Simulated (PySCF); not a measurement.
# SOF2 (thionyl fluoride) at M06-2X/STO-3G

Aim: the vertical ionisation energy of SOF2 (thionyl fluoride) at M06-2X/STO-3G, from 2 runs. The job is set up through a Python script.

Program for the calculation: PySCF 2.14.0.

13 further runs of the same task are left out: 4 that didn't finish, 9 set aside as unsound or not needed.

**What is known from experiment.**

Rotational spectroscopy of the gas gives, in the A-reduction, $A = 8614.8$ MHz, $B = 8356.95$ MHz and $C = 4952.94$ MHz, as compiled in a reference work [4]. These constants include vibrational averaging, which usually leaves them a few tenths of a percent below those of the static equilibrium structure. That difference far exceeds the last digits quoted, so a calculation without vibrational corrections should not be judged by them.

The molecule is pyramidal, with sulfur at the apex. Compiled bond lengths are $141.2$ pm for S–O [1] and $1.585 \pm 0.005$ Å for S–F [2]. The F–S–O angle is $106.8^\circ$ [1] and the F–S–F angle $92.8 \pm 1^\circ$ [2]. A rigid molecule built from these four values, with the most abundant isotopes, reproduces the three rotational constants to roughly $0.1\,\%$. This shows that the figures are mutually consistent, but not that they are independent.

The total dipole moment is $1.63$ D, also a compiled value [3]. By symmetry it lies in the mirror plane that contains the S–O bond.

The F 1s binding energy depends most on an outside calibration. Gas-phase photoelectron spectroscopy with Mg K$\alpha$ radiation puts it at $693.6$ eV, on a scale where F 1s of CHF$_3$ lies at $694.4$ eV [5]. Any revision of that reference moves the value equally. A Hartree–Fock orbital energy omits the relaxation around the core hole and so overestimates the binding energy.

Sources

[1] a printed reference work, on bond angles and electron pair repulsion in molecules
[2] a printed reference work, on bond lengths and angles of inorganic molecules
[3] a printed reference work, on dielectric and dipole properties of inorganic substances
[4] a printed reference work, on rotational and centrifugal distortion constants of asymmetric rotors
[5] a printed reference work, on fluorine core-level binding energies from photoelectron spectroscopy

The runs below aren't set against these values.

**1. The system as given**

SOF2: 4 atoms, total charge 0, spin state singlet. As SMILES, `O=S(F)F`. The coordinates come from a PBE0-D4/def2-TZVP relaxation.

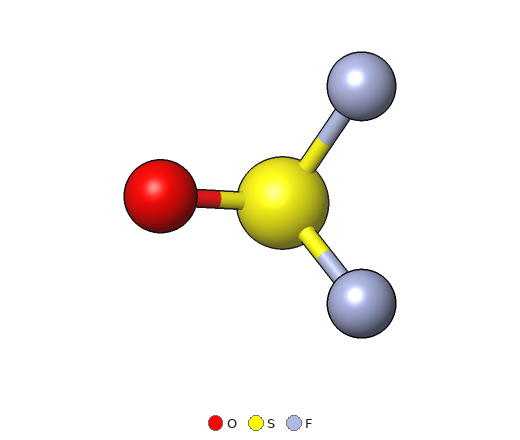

The structure, seen from a chosen angle (oxygen red, sulfur yellow, fluorine light blue).

**2. A single-point energy at M06-2X/STO-3G**

input.py

```python
from pyscf import gto, dft

mol = gto.M(
    atom=[
    ('O', (0.932400, 0.066600, -1.017800)),
    ('S', (-0.151300, -0.426200, -0.245700)),
    ('F', (-1.124400, 0.804200, 0.000400)),
    ('F', (0.343300, -0.444600, 1.263100)),
],
    basis='sto-3g',
    verbose=3,
    max_memory=1860,
)

mf = dft.RKS(mol, xc='m06-2x')
mf.conv_tol = 1e-10
mf.grids.level = 5
mf.kernel()
if not mf.converged:
    mf = mf.newton().run(mf.mo_coeff, mf.mo_occ)

energy = mf.e_tot
print(f'total energy: {energy:.8f} hartree')
```

Run with:

```console
$ OMP_NUM_THREADS=1 python input.py
```

Standard output:

```text
converged SCF energy = -664.527158912251
total energy: -664.52715891 hartree
```

Wall time 4.5 s (1 thread of Arm Neoverse V2, shared host); peak memory 0.22 GiB.

**3. The doublet cation at the same level**

input.py

```python
from pyscf import gto, dft

mol = gto.M(
    atom='''
O      1.761981     0.125856    -1.923363
S     -0.285916    -0.805401    -0.464306
F     -2.124808     1.519718     0.000756
F      0.648743    -0.840172     2.386913
''',
    verbose=3,
    charge=1,
    basis='sto-3g',
    max_memory=1860,
    unit='bohr',
    spin=1,
)

mf = dft.UKS(mol)
mf.xc = 'm06-2x'
mf.conv_tol = 1e-10
mf.grids.level = 5
mf.kernel()
if not mf.converged:
    mf = mf.newton().run(mf.mo_coeff, mf.mo_occ)

e_final = mf.e_tot
print(f'total energy: {e_final:.8f} hartree')
```

Run with:

```console
$ OMP_NUM_THREADS=1 python input.py
```

Standard output:

```text
WARN: HOMO -0.339734318995517 >= LUMO -0.339734318995518

converged SCF energy = -664.255771983441  <S^2> = 0.75974391  2S+1 = 2.0097203
total energy: -664.25577198 hartree
```

Wall time 9.9 s (1 thread of Arm Neoverse V2, shared host); peak memory 0.24 GiB.

**4. Outcome**

At M06-2X/STO-3G:

| quantity | value |
| --- | --- |
| singlet SOF2: total energy | -664.52716 Eh |
| singlet SOF2: dipole moment | 1.90 D |
| singlet SOF2: HOMO energy | -5.10 eV |
| singlet SOF2: LUMO energy | 5.84 eV |
| singlet SOF2: HOMO–LUMO gap | 10.94 eV |
| doublet cation: total energy | -664.25577 Eh |
| doublet cation: HOMO energy (highest over α and β) | -17.02 eV |
| doublet cation: LUMO energy (lowest over α and β) | -9.83 eV |
| doublet cation: ⟨S²⟩ | 0.760 |
| vertical ionisation energy (to the doublet cation) | 7.385 eV |

The vertical ionisation energy comes to 7.38 eV (713 kJ/mol). The negative HOMO energy of the first species, 5.10 eV, lies 2.29 eV below that difference. In a minimal basis such a difference can be off by several eV, whatever the method. Mulliken charges (doublet cation) run from -0.12 on O1 to +1.18 on S2; they depend strongly on the basis.
